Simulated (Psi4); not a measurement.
**PH (SMILES [PH]) at UB3LYP/cc-pVTZ**

Aim: the energy change on altering one bond length of PH at UB3LYP/cc-pVTZ, from 2 runs. The job is set up through a Python script.

The results are computed with Psi4 1.11.

2 further runs of the same task are left out: 1 that didn't finish, 1 set aside as unsound or not needed.

**What is known from experiment.**

The values here are for the free PH radical in the gas phase and its deuterated form PD, all taken from reference works. For the X ³Σ⁻ ground state, an equilibrium P–H bond length of 1.422 Å is tabulated [2]. Rotational analysis of the emission bands of ³¹P²H gives r₀ = 1.429 Å in the same state and 1.461 Å in the excited A ³Π state [3], so the bond lengthens by 0.032 Å on excitation. The r₀ values are effective lengths for the lowest vibrational level and include zero-point motion, which makes them longer than the equilibrium length by roughly 0.01 Å.

The rotational constants B₀, from the electronic emission spectrum, are 8.412 cm⁻¹ (X ³Σ⁻) and 8.025 cm⁻¹ (A ³Π) for ³¹P¹H, and 4.363 and 4.175 cm⁻¹ for the same two states of ³¹P²H [3]. Deuteration nearly halves B₀ because it almost doubles the reduced mass, while the drop from X to A in both isotopologues reflects the longer bond of the excited state. These constants also refer to the lowest vibrational level, and so lie slightly below the equilibrium constants.

The harmonic frequency ωₑ of the ground state is tabulated as 2380 cm⁻¹ [2], but this is an old value, and later measurements give about 2365 cm⁻¹. The electron affinity of the neutral radical is 1.03 eV [1].

Sources

[1] a printed reference work, on molecular dipole moments, polarizabilities and electron affinities
[2] a printed reference work, on ab initio calculations of small molecule properties
[3] a printed reference work, on spectroscopic constants of diatomic molecules

This is context; the session makes no direct comparison.

**1. The system as given**

PH: 2 atoms, total charge 0, spin state triplet. As SMILES, `[PH]`. The coordinates come from a PBE0-D4/def2-TZVP relaxation.

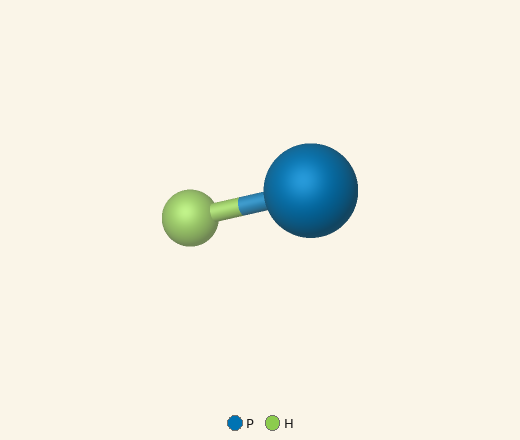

Viewed from a chosen angle; phosphorus blue, hydrogen green.

**2. A single-point energy at UB3LYP/cc-pVTZ**

Input file job.py:

```python
import psi4

psi4.set_memory('1600 MB')
psi4.set_num_threads(1)
psi4.core.set_output_file('psi4.out', False)

m = psi4.geometry("""
0 3
P      0.000000     0.000000    -0.014610
H      0.000000     0.000000     1.413680
units angstrom
symmetry c1
no_reorient
no_com
""")

options = {'basis': 'cc-pVTZ', 'reference': 'uks', 'puream': True, 'e_convergence': 1e-09, 'd_convergence': 1e-08, 'scf_type': 'pk', 'dft_radial_points': 99, 'dft_spherical_points': 590, 'maxiter': 100}
psi4.set_options(options)

energy_value, wavefunction = psi4.energy('b3lyp', return_wfn=True)
psi4.oeprop(wavefunction, 'WIBERG_LOWDIN_INDICES', 'QUADRUPOLE', 'DIPOLE')
print(f'total energy {energy_value:.8f} hartree = {energy_value * 27.211386:.5f} eV')
```

Started as:

```sh
$ python job.py
```

psi4.out:

```text
[...]
  Running in c1 symmetry.
[...]
  Nuclear repulsion =    5.557455530774563
[...]
  Multiplicity = 3
[...]
  Nalpha       = 9
  Nbeta        = 7
[...]
    Number of basis functions: 48
[...]
   @UKS iter   1:  -341.88704280478464   -3.39599e-01   5.02469e-03 ADIIS/DIIS
[...]
   @UKS iter  10:  -341.90992751358363   -2.67164e-12   3.01111e-09 DIIS
[...]
   @S^2 Observed:                2.006086837E+00
[...]
    Orbital Energies [Eh]
    ---------------------
    Alpha Occupied:
       1A    -77.118504     2A     -6.578957     3A     -4.744349
       4A     -4.744349     5A     -4.736079     6A     -0.623860
       7A     -0.350066     8A     -0.256453     9A     -0.256453
    Alpha Virtual:
      10A      0.025297    11A      0.163216    12A      0.251596
      13A      0.251596    14A      0.257748    15A      0.257748
      16A      0.262383    17A      0.262383    18A      0.264158
      19A      0.381742    20A      0.550321    21A      0.801300
      22A      0.801300    23A      1.057560    24A      1.219787
      25A      1.219787    26A      1.221309    27A      1.221309
[...]
  @UKS Final Energy:  -341.90992751358363
   => Energetics <=
    Nuclear Repulsion Energy =              5.5574555307745630
    One-Electron Energy =                -483.2627228272052662
    Two-Electron Energy =                 154.7699797862106834
    DFT Exchange-Correlation Energy =     -18.9746400033635325
    Empirical Dispersion Energy =           0.0000000000000000
    VV10 Nonlocal Energy =                  0.0000000000000000
    Total Energy =                       -341.9099275135835114
[...]
 Multipole Moments:
 ------------------------------------------------------------------------------------
     Multipole            Electronic (a.u.)      Nuclear  (a.u.)        Total (a.u.)
 ------------------------------------------------------------------------------------
 L = 1.  Multiply by 2.5417464519 to convert [e a0] to [Debye]
 Dipole X            :          0.0000000            0.0000000            0.0000000
 Dipole Y            :         -0.0000000            0.0000000           -0.0000000
 Dipole Z            :         -2.0807198            2.2573345            0.1766148
 Magnitude           :                                                    0.1766148
 L = 2.  Multiply by 1.3450342976 to convert [e a0^2] to [Debye ang]
 Quadrupole XX       :        -10.5894132            0.0000000          -10.5894132
 Quadrupole XY       :          0.0000000            0.0000000            0.0000000
[...]
```

On the terminal:

```text
total energy -341.90992751 hartree = -9303.84301 eV
```

Wall time 5.4 s (1 thread of Intel Xeon Platinum 8488C (Sapphire Rapids), shared host); peak memory 0.56 GiB.

**3. The distorted shape**

Input file job.py:

```python
import psi4

psi4.set_memory('1600 MB')
psi4.set_num_threads(1)
psi4.core.set_output_file('output.dat', False)

mol = psi4.geometry("""
0 3
P      0.00000000     0.00000000    -0.43240713
H      0.00000000     0.00000000     2.67146803
units bohr
symmetry c1
""")

psi4.set_options({
    'basis': 'cc-pVTZ',
    'reference': 'uks',
    'puream': True,
    'e_convergence': 1e-09,
    'd_convergence': 1e-08,
    'scf_type': 'pk',
    'dft_radial_points': 99,
    'dft_spherical_points': 590,
    'maxiter': 100,
})

E, wfn = psi4.energy('b3lyp', return_wfn=True)
print(f'b3lyp energy: {E:.10f} Eh')
```

Started as:

```sh
$ python job.py
```

output.dat:

```text
[...]
  Running in c1 symmetry.
[...]
  Nuclear repulsion =    4.832668592250984
[...]
  Multiplicity = 3
[...]
  Nalpha       = 9
  Nbeta        = 7
[...]
    Number of basis functions: 48
[...]
   @UKS iter   1:  -341.87881487594615   -3.88776e-01   4.71275e-03 DIIS/ADIIS
[...]
   @UKS iter  10:  -341.89829831198614   -2.95017e-11   6.12818e-09 DIIS
[...]
   @S^2 Observed:                2.006602117E+00
[...]
    Orbital Energies [Eh]
    ---------------------
    Alpha Occupied:
       1A    -77.133229     2A     -6.590268     3A     -4.755483
       4A     -4.755483     5A     -4.748427     6A     -0.606818
       7A     -0.336078     8A     -0.258502     9A     -0.258502
    Alpha Virtual:
      10A     -0.015473    11A      0.180988    12A      0.250711
      13A      0.250711    14A      0.255808    15A      0.255808
      16A      0.257790    17A      0.260671    18A      0.260671
      19A      0.358613    20A      0.496491    21A      0.750546
      22A      0.750546    23A      1.046286    24A      1.215548
      25A      1.215548    26A      1.225990    27A      1.225990
[...]
  @UKS Final Energy:  -341.89829831198614
   => Energetics <=
    Nuclear Repulsion Energy =              4.8326685922509842
    One-Electron Energy =                -481.7550277615792425
    Two-Electron Energy =                 153.9586577893941239
    DFT Exchange-Correlation Energy =     -18.9345969320519742
    Empirical Dispersion Energy =           0.0000000000000000
    VV10 Nonlocal Energy =                  0.0000000000000000
    Total Energy =                       -341.8982983119861387
[...]
 Multipole Moments:
 ------------------------------------------------------------------------------------
     Multipole            Electronic (a.u.)      Nuclear  (a.u.)        Total (a.u.)
 ------------------------------------------------------------------------------------
 L = 1.  Multiply by 2.5417464519 to convert [e a0] to [Debye]
 Dipole X            :         -0.0000000            0.0000000           -0.0000000
 Dipole Y            :          0.0000000            0.0000000            0.0000000
 Dipole Z            :         -1.4869717            1.5388931            0.0519214
 Magnitude           :                                                    0.0519214
[...]
```

The script printed:

```text
b3lyp energy: -341.8982983120 Eh
```

It took 5.1 s on 1 thread of Intel Xeon Platinum 8488C (Sapphire Rapids), shared host; peak memory 0.56 GiB.

**4. What came out**

At UB3LYP/cc-pVTZ:

| quantity | value |
| --- | --- |
| first shape: total energy | -341.90993 Eh |
| first shape: dipole moment | 0.45 D |
| first shape: HOMO energy (highest over α and β) | -6.98 eV |
| first shape: LUMO energy (lowest over α and β) | -3.30 eV |
| first shape: ⟨S²⟩ | 2.006 |
| distorted shape: total energy | -341.89830 Eh |
| distorted shape: dipole moment | 0.13 D |
| distorted shape: HOMO energy (highest over α and β) | -7.03 eV |
| distorted shape: LUMO energy (lowest over α and β) | -3.34 eV |
| distorted shape: ⟨S²⟩ | 2.007 |
| energy change with the P1–H2 bond stretched from 1.428 to 1.643 Å | 0.316 eV |

**Reading.** With the P1–H2 bond stretched from 1.428 to 1.643 Å the energy rises by 0.32 eV (30.5 kJ/mol). The first shape isn't relaxed at this level, so the change isn't measured from a minimum.
